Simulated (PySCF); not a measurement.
# CF4 (SMILES FC(F)(F)F), step by step

Wanted: a geometry optimisation (B97-D-D3M(BJ)/cc-pCVDZ), then vibrational wavenumbers, then a single-point energy (DF-CCSD(T)/cc-pVDZ), then the excited states (TDA-O3LYP/TZP) of CF4. Input form: a Python script.

The results are computed with PySCF 2.14.0.

**Experimental background.**

Reference works give the enthalpy of formation of the gas from the elements as −933.03 kJ/mol under standard conditions [1] and as −933.2 kJ/mol [2]; a compiled value for 0 K is −927.9 kJ/mol [3]. The last is the closest to a calculated reaction energy, but it still contains zero-point motion. That of the molecule amounts to roughly 45 kJ/mol and is offset only in part by that of the elements.

The mean static polarisability, from the dielectric constant, is compiled as 4.270 × 10⁻⁴⁰ C² m² J⁻¹ [5]. A compiled polarisability volume of 38.38 × 10⁻²⁵ cm³ [6] is the same quantity in other units, and the two agree. A dielectric measurement also takes in the vibrational polarisation, which is large for the strongly polar C–F bonds, so a purely electronic polarisability at fixed nuclei lies lower.

The compiled proton affinity is 529.3 kJ/mol [4]. X-ray photoelectron spectroscopy of the free molecule gave a C 1s binding energy of 301.8 ± 0.2 eV, a compiled value from work of 1970 [7].

Two values are less secure. The compiled F 1s binding energy, 695.0 ± 0.2 eV by the same technique [7], is an old one and lies somewhat below later determinations. The first ionisation energy is compiled as 16.0 eV [8], but CF₄⁺ dissociates promptly to CF₃⁺ and F, so this figure is unsuitable for comparison with an adiabatic energy.

Sources

[1] a printed reference work, on standard thermodynamic data of inorganic and organic substances
[2] a printed reference work, on thermochemical and physical properties of inorganic compounds
[3] a printed reference work, on standard thermodynamic properties of substances
[4] a printed reference work, on gas-phase proton affinities of small molecules
[5] a printed reference work, on molecular polarisabilities and hyperpolarisabilities of small molecules
[6] a printed reference work, on physical properties of adsorbate gases and vapors
[7] a printed reference work, on core-level binding energies of small gas molecules
[8] a printed reference work, on ionization and energy loss in detector gases

The runs below aren't set against these values.

## Step 1: The structure to begin with

CF4: 5 atoms, total charge 0, spin state singlet. As SMILES, `FC(F)(F)F`. All atoms were displaced at random from a relaxed shape. The run starts from this shape.

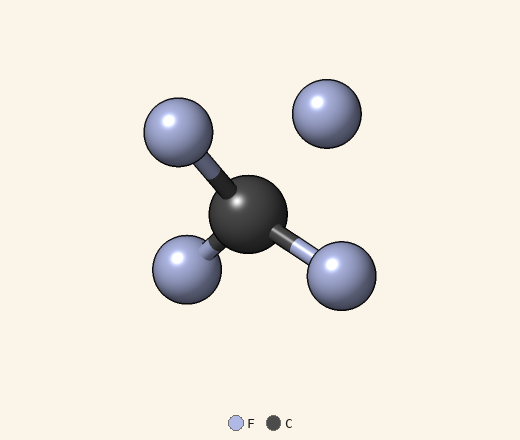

The structure, seen from a chosen angle (fluorine light blue, carbon dark grey).

## Step 2: A geometry optimisation at B97-D-D3M(BJ)/cc-pCVDZ (density fitting with def2-universal-jkfit, SS(V)PE water) (run 1)

Contents of start.xyz:

```xyz
5

F     -0.808565    -0.021191     0.947667
C     -0.040373    -0.001222     0.120410
F      1.224414    -0.520433     0.339197
F     -0.503848    -0.843402    -1.073926
F      0.136995     1.304262    -0.541878
```

Contents of run.py:

```python
from pyscf import gto, dft, solvent
from pyscf.geomopt.geometric_solver import kernel as optimise

molecule = gto.Mole()
molecule.atom = 'start.xyz'
molecule.max_memory = 1860
molecule.basis = 'cc-pcvdz'
molecule.verbose = 3
molecule.spin = 0
molecule.build()

calc0 = dft.RKS(molecule, xc='b97-d')
calc0 = calc0.density_fit(auxbasis='def2-universal-jkfit')
calc0 = calc0.PCM()
calc0.with_solvent.method = 'SS(V)PE'
calc0.with_solvent.eps = 78.3553  # water
calc0.disp = 'd3bjm'
converged, mol_eq = optimise(calc0, maxsteps=100)
print('converged:', converged)
print(mol_eq.tostring())

calc0.reset(mol_eq)
molecule = mol_eq
calc0.kernel()
etot = calc0.e_tot
print(f'total energy: {etot:.8f} hartree')
```

The run is started by

```console
$ OMP_NUM_THREADS=1 python run.py
```

The program printed:

```text
maxiter                   100
----------------------------------------------------------
Custom engine selected.
Bonds will be generated from interatomic distances less than 1.20 times sum of covalent radii
15 internal coordinates being used (instead of 15 Cartesians)
Internal coordinate system (atoms numbered from 1):
Distance 1-2
Distance 2-3
Distance 2-4
Distance 2-5
Angle 1-2-3
Angle 1-2-4
Angle 1-2-5
Angle 3-2-4
Angle 3-2-5
Angle 4-2-5
Translation-X 1-5
Translation-Y 1-5
Translation-Z 1-5
Rotation-A 1-5
Rotation-B 1-5
Rotation-C 1-5
> ===== Optimization Info: ====
> Job type: Energy minimization
> Maximum number of optimization cycles: 100
> Initial / maximum trust radius (Angstrom): 0.100 / 0.300
> Convergence Criteria:
> Will converge when all 5 criteria are reached:
>  |Delta-E| < 1.00e-06
>  RMS-Grad  < 3.00e-04
>  Max-Grad  < 4.50e-04
>  RMS-Disp  < 1.20e-03
>  Max-Disp  < 1.80e-03
> === End Optimization Info ===

[... 11 lines left out ...]
WARN: PCM is an experimental feature. It is still in testing.
[... 24 lines left out ...]
WARN: PCM is an experimental feature. It is still in testing.
[... 27 lines left out ...]
converged SCF energy = -437.30195415989
[... 46 lines left out ...]
WARN: PCM is an experimental feature. It is still in testing.
[... 27 lines left out ...]
converged SCF energy = -437.308592747199
[... 46 lines left out ...]
WARN: PCM is an experimental feature. It is still in testing.
[... 28 lines left out ...]
converged SCF energy = -437.308600184821
[... 46 lines left out ...]
WARN: PCM is an experimental feature. It is still in testing.
[... 27 lines left out ...]
converged SCF energy = -437.308608941259
[... 21 lines left out ...]
WARN: PCM is an experimental feature. It is still in testing.
Features and APIs may be changed in the future.

converged SCF energy = -437.308609157446
--------------- PCMDFRKS_Scanner (+PCM) gradients ---------------
         x                y                z
0 F    -0.0000764669    -0.0000298188    -0.0001133355
1 C    -0.0000399033     0.0000459792    -0.0000716692
2 F    -0.0000758929     0.0000277448    -0.0000874042
3 F    -0.0000360765     0.0001447407    -0.0001559851
4 F    -0.0000447176     0.0001094843     0.0000264401
----------------------------------------------
cycle 13: E = -437.308609157  dE = -2.16187e-07  norm(grad) = 0.000322275
Step   12 : Displace = 1.558e-04/2.543e-04 (rms/max) Trust = 7.891e-04 (+) Grad = 1.400e-05/2.188e-05 (rms/max) E (change) = -437.3086091574 (-2.162e-07) Quality = 1.548
Hessian Eigenvalues: 1.68314e-02 4.99458e-02 5.00001e-02 ... 4.11292e-01 5.50301e-01 6.27317e-01
Converged! =D

converged: True
F          -0.80024403       -0.01827970        1.04076982
C           0.03027209       -0.04430463       -0.00772484
F           1.23069885       -0.48401442        0.38636141
F          -0.45990621       -0.86414962       -0.94445138
F           0.15089922        1.18866524       -0.51280182

WARN: PCM is an experimental feature. It is still in testing.
Features and APIs may be changed in the future.

converged SCF energy = -437.308609157566
total energy: -437.30860916 hartree
```

It took 7.9 min on 1 thread of Intel Xeon at 2.50GHz (Skylake/Cascade Lake), shared host; peak memory 0.91 GiB.

Steps, from the record of the run:

| step | energy from the first frame kept (eV) | largest force (eV/Å) |
| --- | --- | --- |
| 0 | 0.0000 | 16.9883 |
| 1 | -1.3203 | 7.6042 |
| 2 | -1.6087 | 3.2770 |
| 3 | -1.7703 | 1.1222 |
| 4 | -1.7851 | 0.6305 |
| 5 | -1.7893 | 0.1372 |
| 6 | -1.7896 | 0.0485 |
| 7 | -1.7896 | 0.0664 |
| 8 | -1.7895 | 0.1269 |
| 9 | -1.7896 | 0.1071 |
| 10 | -1.7897 | 0.0738 |
| 11 | -1.7898 | 0.0170 |
| 12 | -1.7898 | 0.0111 |

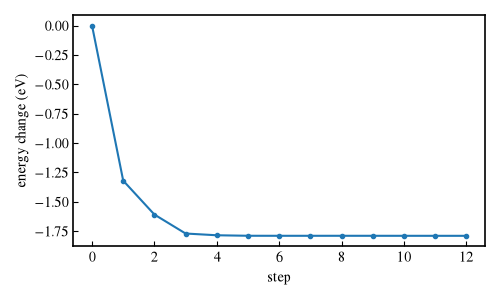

Energy along the run.

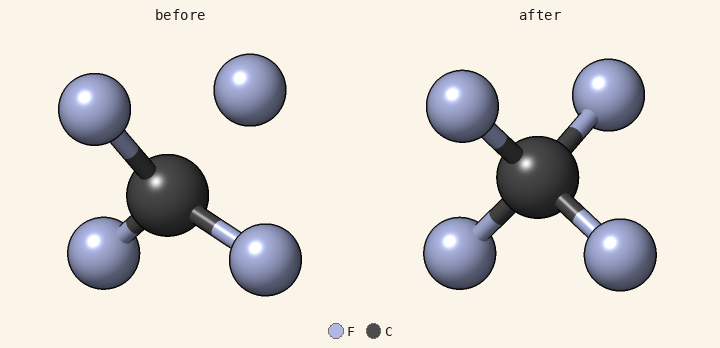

Before and after, at one scale.

After the run. Bond lengths: F1–C2 1.338 Å, C2–F3 1.338 Å, C2–F4 1.338 Å, C2–F5 1.338 Å. Angles: F1–C2–F3 109.4°, F1–C2–F4 109.5°, F1–C2–F5 109.5°, F3–C2–F4 109.5°, F3–C2–F5 109.5°, F4–C2–F5 109.5°.

## Step 3: Vibrational wavenumbers at B97-D-D3M(BJ)/cc-pCVDZ (density fitting with def2-universal-jkfit, SS(V)PE water) (run 2)

Contents of geometry.xyz:

```xyz
5
CF4
F     -0.830745     0.026347     1.048316
C     -0.000093     0.000105    -0.000362
F      1.200524    -0.439882     0.393755
F     -0.490218    -0.819549    -0.936922
F      0.120498     1.233019    -0.504919
```

Contents of run.py:

```python
from pyscf import gto, dft, solvent, symm
from pyscf.hessian import thermo

molecule = gto.M(
    atom='geometry.xyz',
    verbose=3,
    max_memory=1860,
    basis='cc-pcvdz',
    spin=0,
)

ks = dft.RKS(molecule)
ks.xc = 'b97-d'
ks = ks.density_fit(auxbasis='def2-universal-jkfit')
ks = ks.PCM()
ks.with_solvent.method = 'SS(V)PE'
ks.with_solvent.eps = 78.3553  # water
ks.disp = 'd3bjm'
ks.kernel()

e_tot = ks.e_tot
print('E(%s) = %.9f' % ('B97-D', e_tot))
hess = ks.Hessian().kernel()
modes = thermo.harmonic_analysis(molecule, hess)
thermo.dump_normal_mode(molecule, modes)
symm.geom.TOLERANCE = 1e-3  # for the symmetry number
th = thermo.thermo(ks, modes['freq_au'], 1200, 101325)
thermo.dump_thermo(molecule, th)
```

The run is started by

```console
$ OMP_NUM_THREADS=1 python run.py
```

The program printed:

```text
WARN: PCM is an experimental feature. It is still in testing.
Features and APIs may be changed in the future.

converged SCF energy = -437.308609116296
E(B97-D) = -437.308609116

WARN: DFTD3 does not support analytical Hessian, using finite difference

WARN: Mole.unit (angstrom) is changed to Bohr

Mode                                 0                   1                   2
Irrep
Freq [cm^-1]                      415.0911            418.3340            596.3528
Reduced mass [au]                  18.9982             18.9984             18.1902
Force const [Dyne/A]                1.9286              1.9589              3.8115
Char temp [K]                     597.2237            601.8895            858.0190
Normal mode                   x     y     z       x     y     z       x     y     z
       0   F                 0.09 -0.04  0.07   -0.03 -0.11 -0.02   -0.08  0.06  0.05
       1   C                -0.00 -0.00 -0.00   -0.00 -0.00  0.00   -0.01 -0.05  0.06
       2   F                -0.04 -0.01  0.11    0.03  0.11  0.02    0.08  0.03 -0.05
       3   F                -0.01  0.09 -0.08   -0.11  0.02  0.03    0.02  0.07 -0.05
       4   F                -0.04 -0.04 -0.10    0.11 -0.03 -0.03   -0.01 -0.13  0.01
Mode                                 3                   4                   5
Irrep
Freq [cm^-1]                      599.2725            601.1101            863.8961
Reduced mass [au]                  18.1862             18.1824             18.9984
Force const [Dyne/A]                3.8481              3.8709              8.3539
Char temp [K]                     862.2197            864.8636           1242.9542
Normal mode                   x     y     z       x     y     z       x     y     z
       0   F                -0.07 -0.06 -0.01    0.02  0.03 -0.11    0.07 -0.00 -0.09
       1   C                 0.03  0.05  0.05    0.07 -0.03 -0.01    0.00 -0.00  0.00
       2   F                 0.03 -0.09 -0.03    0.10 -0.03  0.08   -0.10  0.04 -0.03
       3   F                 0.05  0.08  0.10   -0.08  0.03  0.01    0.04  0.07  0.08
       4   F                -0.03  0.03 -0.09   -0.09 -0.01  0.03   -0.01 -0.11  0.04
Mode                                 6                   7                   8
Irrep
Freq [cm^-1]                     1180.9878           1182.6862           1183.7425
Reduced mass [au]                  13.0352             13.0335             13.0310
Force const [Dyne/A]               10.7117             10.7411             10.7583
Char temp [K]                    1699.1786           1701.6222           1703.1419
Normal mode                   x     y     z       x     y     z       x     y     z
       0   F                 0.05 -0.01 -0.04   -0.03  0.00  0.05    0.02  0.01 -0.02
       1   C                -0.24  0.08  0.04   -0.05 -0.02 -0.25   -0.08 -0.24  0.03
       2   F                 0.07 -0.03  0.02    0.03 -0.01  0.03    0.00  0.02 -0.00
       3   F                 0.02 -0.00 -0.00    0.02  0.04  0.06    0.02  0.04  0.03
       4   F                 0.01 -0.02  0.00    0.00 -0.02  0.02    0.01  0.08 -0.03
temperature 1200.0000 [K]
pressure 101325.00 [Pa]
Rotational constants [GHz] 5.57412 5.57369 5.57267
Symmetry number 1
Zero-point energy (ZPE) 0.01604 [Eh]   42117.363 [J/mol]
                           tot       elec      trans        rot        vib
Entropy [J/mol/K]       404.315      0.000    193.531    122.102     88.682
Cv [J/mol/K]             93.892      0.000     12.472     12.472     68.949
Cp [J/mol/K]            102.207      0.000     20.786     12.472     68.949
Internal energy [J/mol]                     14966.028  14966.028  97214.765
Internal energy [Eh]   -437.26018  -437.30861
Enthalpy [J/mol]                            24943.380  14966.028  97214.765
Enthalpy [Eh]          -437.25638
Gibbs free energy [J/mol]                  -207293.498 -131556.521  -9203.867
Gibbs free energy [Eh] -437.44118
```

Wall time 4.1 min (1 thread of Intel Xeon at 2.50GHz (Skylake/Cascade Lake), shared host); peak memory 1.2 GiB.

(Part 1 of 2 ends here.)
